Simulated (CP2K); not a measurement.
# Cl2 (chlorine) at B3LYP/6-31G(d) (spherical functions)

What is the vertical electron affinity of Cl2 (chlorine) at B3LYP/6-31G* (spherical functions)? 

The calculation is run with CP2K 2026.2.

2 further runs of the same task are left out: 2 that didn't finish.

**What is known from experiment.**

Molecular chlorine, $\mathrm{Cl_2}$: measured properties

Chlorine is a diatomic gas under ordinary conditions. The values below are compiled ones from reference works and describe the gaseous molecule.

Spectroscopy gives an equilibrium bond length of $0.1989\ \mathrm{nm}$ [7]. Another compilation has $1.99\ \text{Å}$ [2], and an old value from band spectra is $1.98\ \text{Å}$ [8]. The harmonic constant of the stretching vibration is listed as $559.7\ \mathrm{cm^{-1}}$ [2]. An older spectroscopic value of $564.9\ \mathrm{cm^{-1}}$ [7] is doubtful, since it lies above the usual harmonic constant of about $560\ \mathrm{cm^{-1}}$, and the observed fundamental is lower still.

The spectroscopic dissociation energy $D_0$ is $2.481\ \mathrm{eV}$ [7]. The bond dissociation energy at $298\ \mathrm{K}$, from thermochemical data, is $58.2\ \mathrm{kcal/mol}$ [5], or about $2.5\ \mathrm{eV}$; the same figure is also tabulated simply as the bond energy [6]. The value at $298\ \mathrm{K}$ is expected to exceed $D_0$ by about $0.04\ \mathrm{eV}$, because it includes the thermal enthalpy of the atoms and the molecule. A static calculation without spin-orbit coupling should give a well deeper than $D_0$ by roughly $0.1\ \mathrm{eV}$, about one third of it from zero-point energy and the rest from the spin-orbit lowering of the two free atoms.

The first ionization energy is given as $11.48 \pm 0.01\ \mathrm{eV}$ [1] and as $11.50\ \mathrm{eV}$ [2]. For the electron affinity there are two older values, $2.44\ \mathrm{eV}$ [13] and $2.5\ \mathrm{eV}$ [12]. Both are close to the accepted adiabatic affinity of about $2.4\ \mathrm{eV}$; the vertical affinity is much smaller, as the bond lengthens considerably in the anion.

The mean polarizability volume is $4.50\ \text{Å}^3$ from molar refraction [11]. Other compiled values are $4.6 \times 10^{-30}\ \mathrm{m^3}$ [10] and an older $46.1 \times 10^{-25}\ \mathrm{cm^3}$ [9], which agree with each other at about $4.6\ \text{Å}^3$.

The molar heat capacity of the gas at constant pressure is $34.13\ \mathrm{J\,K^{-1}\,mol^{-1}}$ at $288.15\ \mathrm{K}$ and $1\ \mathrm{atm}$ [4]. At constant volume it is $6.01\ \mathrm{cal\,K^{-1}\,mol^{-1}}$ at room temperature [3], slightly below the usual value of roughly $6.1$ in the same unit.

Sources

[1] a printed reference work, on ionization potentials of molecular species
[2] a printed reference work, on atomic polarizabilities and spectroscopic constants of diatomic molecules
[3] a printed reference work, on kinetic theory and specific heats of gases
[4] a printed reference work, on heat capacities of gases and energy equipartition
[5] a printed reference work, on bond dissociation energies of gaseous molecules
[6] a printed reference work, on lone pairs, electronegativity and diatomic bond energies
[7] a printed reference work, on molecular spectroscopy data for small molecules
[8] a printed reference work, on interatomic potentials and constants of diatomic molecules
[9] a printed reference work, on high-pressure gas chromatography with supercritical mobile phases
[10] a printed reference work, on induced dipole interactions and molecular polarizabilities
[11] a printed reference work, on dipole moments and polarizabilities of small molecules
[12] a printed reference work, on ionization and excitation processes in gas plasmas
[13] a printed reference work, on molecular dipole moments, polarizabilities and electron affinities

This is context; the session makes no direct comparison.

## (1) The structure to begin with

The species is Cl2 (2 atoms), meant as a singlet with charge 0. As SMILES, `ClCl`. Geometry: relaxed at PBE0-D4/def2-TZVP.

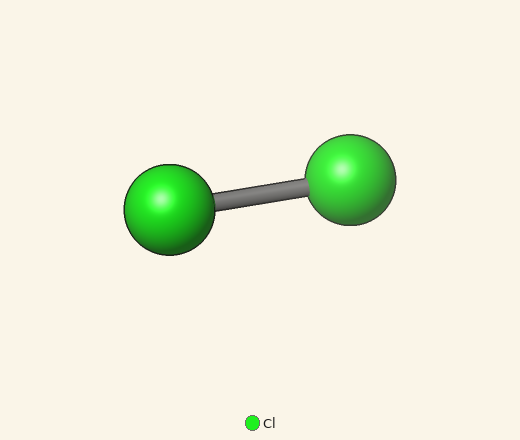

The structure, seen from a chosen angle (chlorine green).

## (2) A single-point energy at B3LYP/6-31G(d) (spherical functions)

Contents of run.inp:

```
&GLOBAL
 PROJECT run
 RUN_TYPE ENERGY
 PRINT_LEVEL MEDIUM
&END GLOBAL

&FORCE_EVAL
 METHOD QUICKSTEP
 &DFT
  BASIS_SET_FILE_NAME ./6_31gs.basis
  POTENTIAL_FILE_NAME POTENTIAL
  ! Quickstep
  &QS
   METHOD GAPW
   EPS_DEFAULT 1.0E-10
  &END QS
  &MGRID
   CUTOFF 280
   REL_CUTOFF 50
   NGRIDS 4
  &END MGRID
  ! no periodic images
  &POISSON
   PERIODIC NONE
   POISSON_SOLVER WAVELET
  &END POISSON
  &SCF
   SCF_GUESS ATOMIC
   EPS_SCF 1.0E-07
   MAX_SCF 100
   ADDED_MOS 3
   &DIAGONALIZATION
    ALGORITHM STANDARD
   &END DIAGONALIZATION
   &MIXING
    METHOD DIRECT_P_MIXING
    ALPHA 0.4
   &END MIXING
  &END SCF
  &XC
   &XC_FUNCTIONAL
    &HYB_GGA_XC_B3LYP
    &END HYB_GGA_XC_B3LYP
   &END XC_FUNCTIONAL
   ! exact exchange
   &HF
    FRACTION 0.2
    &SCREENING
     EPS_SCHWARZ 1.0E-10
    &END SCREENING
    &MEMORY
     MAX_MEMORY 1050
    &END MEMORY
   &END HF
  &END XC
  ! extra output
  &PRINT
   &MOMENTS
    PERIODIC F
    REFERENCE COM
    MAX_MOMENT 1
   &END MOMENTS
   &MO ON
    ENERGIES T
    OCCUPATION_NUMBERS T
    NDIGITS 6
    &EACH
     QS_SCF 0
    &END EACH
    ADD_LAST NUMERIC
   &END MO
   &LOWDIN ON
   &END LOWDIN
   &HIRSHFELD OFF
   &END HIRSHFELD
  &END PRINT
 &END DFT
 &SUBSYS
  &CELL
   ABC 11.7 11.7 11.7
   PERIODIC NONE
  &END CELL
  &COORD
   UNIT bohr
   Cl     1.5981225    -0.5321469     0.8193852
   Cl    -1.5981225     0.5321469    -0.8193852
  &END COORD
  &TOPOLOGY
   &CENTER_COORDINATES
   &END CENTER_COORDINATES
  &END TOPOLOGY
  &KIND Cl
   BASIS_SET 6-31Gs
   POTENTIAL ALL
   LEBEDEV_GRID 194
   RADIAL_GRID 100
  &END KIND
 &END SUBSYS
&END FORCE_EVAL
```

Run with:

```
$ OMP_NUM_THREADS=1 cp2k.psmp -i run.inp -o run.out
```

Log:

```text
CP2K| version string:                                       CP2K version 2026.2
[...]
 GLOBAL| Method name                                                        CP2K
[...]
 GLOBAL| Run type                                                         ENERGY
[...]
 DFT| Spin restricted Kohn-Sham (RKS) calculation                            RKS
 DFT| Multiplicity                                                             1
[...]
 DFT| Charge                                                                   0
[...]
 FUNCTIONAL| HYB_GGA_XC_B3LYP:
[...]
 QS| Method:                                                                GAPW
[...]
 QS| Density cutoff [a.u.]:                                                140.0
[...]
 QS| Relative density cutoff [a.u.]:                                        25.0
[...]
                             - Atoms:                                          2
[...]
                             - Spherical basis functions:                     36
[...]
 Number of electrons:                                                         34
[...]
     1 P_Mix/Diag. 0.40E+00    2.1     0.43389355      -920.5286151773 -9.21E+02
[...]
    10 DIIS/Diag.  0.29E-06    1.2     0.00000009      -920.3416336870 -6.55E-11
  *** SCF run converged in    10 steps ***
[...]
  Overlap energy of the core charge distribution:               0.00000000802690
  Self energy of the core charge distribution:               -397.68485279341849
  Core Hamiltonian energy:                                   -531.14175098167993
  Hartree energy:                                              64.17129595811784
  Exchange-correlation energy:                                 -5.76834879877612
  Hartree-Fock Exchange energy:                               -11.01826436811684
[...]
                     Mulliken Population Analysis
 #  Atom  Element  Kind  Atomic population                           Net charge
       1     Cl       1         17.000000                              0.000000
       2     Cl       1         17.000000                             -0.000000
 # Total charge                             34.000000                 -0.000000
[...]
  Dipole moment [Debye]
    X=  0.3036370E-10 Y= -0.3336169E-10 Z=  0.1165785E-10  Total=      0.0000000
 ENERGY| Total FORCE_EVAL ( QS ) energy [hartree]           -920.341633687011040
[...]
```

Wall time 14 s (1 thread of Arm Neoverse V2, shared host); peak memory 0.77 GiB.

## (3) The doublet anion at the same level

Contents of calc.inp:

```
&GLOBAL
  PROJECT calc
  RUN_TYPE ENERGY
  PRINT_LEVEL MEDIUM
&END GLOBAL
&FORCE_EVAL
  METHOD QUICKSTEP
  &DFT
    BASIS_SET_FILE_NAME ./6_31gs.basis
    POTENTIAL_FILE_NAME POTENTIAL
    CHARGE -1
    MULTIPLICITY 2
    UKS T
    &QS
      METHOD GAPW
      EPS_DEFAULT 1.0E-10
    &END QS
    &MGRID
      CUTOFF 280
      REL_CUTOFF 50
      NGRIDS 4
    &END MGRID
    &POISSON
      PERIODIC NONE
      POISSON_SOLVER WAVELET
    &END POISSON
    &SCF
      SCF_GUESS ATOMIC
      EPS_SCF 1.0E-06
      MAX_SCF 40
      &OT
        MINIMIZER CG
        PRECONDITIONER FULL_SINGLE_INVERSE
        LINESEARCH 3PNT
      &END OT
      &OUTER_SCF
        EPS_SCF 1.0E-06
        MAX_SCF 10
      &END OUTER_SCF
    &END SCF
    &XC
      &XC_FUNCTIONAL
        &HYB_GGA_XC_B3LYP
        &END HYB_GGA_XC_B3LYP
      &END XC_FUNCTIONAL
      &HF
        FRACTION 0.2
        &SCREENING
          EPS_SCHWARZ 1.0E-10
        &END SCREENING
        &MEMORY
          MAX_MEMORY 1050
        &END MEMORY
      &END HF
    &END XC
    &PRINT
      &MOMENTS
        PERIODIC F
        REFERENCE COM
        MAX_MOMENT 1
      &END MOMENTS
      &MO_CUBES
        NLUMO 1
        NHOMO -1
        WRITE_CUBE F
      &END MO_CUBES
      &LOWDIN ON
      &END LOWDIN
      &HIRSHFELD OFF
      &END HIRSHFELD
    &END PRINT
  &END DFT
  &SUBSYS
    &CELL
      ABC 11.7 11.7 11.7
      PERIODIC NONE
    &END CELL
    &COORD
      SCALED T
      Cl   0.57228120   0.47593162   0.53705983
      Cl   0.42771880   0.52406838   0.46294017
    &END COORD
    &KIND Cl
      BASIS_SET 6-31Gs
      POTENTIAL ALL
      LEBEDEV_GRID 194
      RADIAL_GRID 100
    &END KIND
  &END SUBSYS
&END FORCE_EVAL
```

Run with:

```
$ OMP_NUM_THREADS=1 cp2k.psmp -i calc.inp -o calc.out
```

Log:

```text
CP2K| version string:                                       CP2K version 2026.2
[...]
 GLOBAL| Method name                                                        CP2K
[...]
 GLOBAL| Run type                                                         ENERGY
[...]
 DFT| Spin unrestricted (spin-polarized) Kohn-Sham calculation               UKS
 DFT| Multiplicity                                                             2
[...]
 DFT| Charge                                                                  -1
[...]
 FUNCTIONAL| HYB_GGA_XC_B3LYP:
[...]
 QS| Method:                                                                GAPW
[...]
 QS| Density cutoff [a.u.]:                                                140.0
[...]
 QS| Relative density cutoff [a.u.]:                                        25.0
[...]
                             - Atoms:                                          2
[...]
                             - Spherical basis functions:                     36
[...]
 Number of electrons:                                                         18
[...]
     1 OT CG       0.64E-01    2.9     0.47747822      -915.5217362946 -9.16E+02
[...]
    24 OT CG       0.63E-02    2.1     0.00000097      -920.3570075621 -1.56E-11
  *** SCF run converged in    24 steps ***
[...]
  Overlap energy of the core charge distribution:               0.00000000802688
  Self energy of the core charge distribution:               -397.68485279341849
  Core Hamiltonian energy:                                   -530.68287917585531
  Hartree energy:                                              64.01764323762261
  Exchange-correlation energy:                                 -6.05127850516940
  Hartree-Fock Exchange energy:                               -11.08616081191121
[...]
                     Mulliken Population Analysis
 #  Atom  Element  Kind  Atomic population (alpha,beta) Net charge  Spin moment
       1     Cl       1         9.000000     8.500000    -0.500000     0.499999
       2     Cl       1         9.000000     8.500000    -0.500000     0.500001
 # Total charge and spin       18.000000    17.000000    -1.000000     1.000000
[...]
  Dipole moment [Debye]
    X=  0.6207923E-05 Y= -0.2245014E-05 Z=  0.3214970E-05  Total=      0.0000073
[...]
 HOMO - LUMO gap [eV] :    5.632799
 ENERGY| Total FORCE_EVAL ( QS ) energy [hartree]           -920.357007562087347
[...]
```

Wall time 13 min (1 thread of Arm Neoverse V2, shared host); peak memory 0.96 GiB.

## (4) Outcome

At B3LYP/6-31G* (spherical functions):

| quantity | value |
| --- | --- |
| singlet Cl2: total energy | -920.34163 Eh |
| singlet Cl2: dipole moment | 0.00 D |
| singlet Cl2: HOMO energy | -8.40 eV |
| singlet Cl2: LUMO energy | -3.35 eV |
| singlet Cl2: HOMO–LUMO gap | 5.05 eV |
| doublet anion: total energy | -920.35701 Eh |
| doublet anion: HOMO energy (highest over α and β) | 2.49 eV |
| doublet anion: LUMO energy (lowest over α and β) | 5.25 eV |
| doublet anion: ⟨S²⟩ | 0.752 |
| vertical electron affinity (to the doublet anion) | 0.418 eV |

**Reading.** At fixed nuclei the extra electron is bound by 0.42 eV (40.4 kJ/mol). The basis has no diffuse functions, so the error can be as large as this value. The HOMO (doublet anion) lies at positive energy, 2.49 eV; only total energies tell whether the electron is bound.
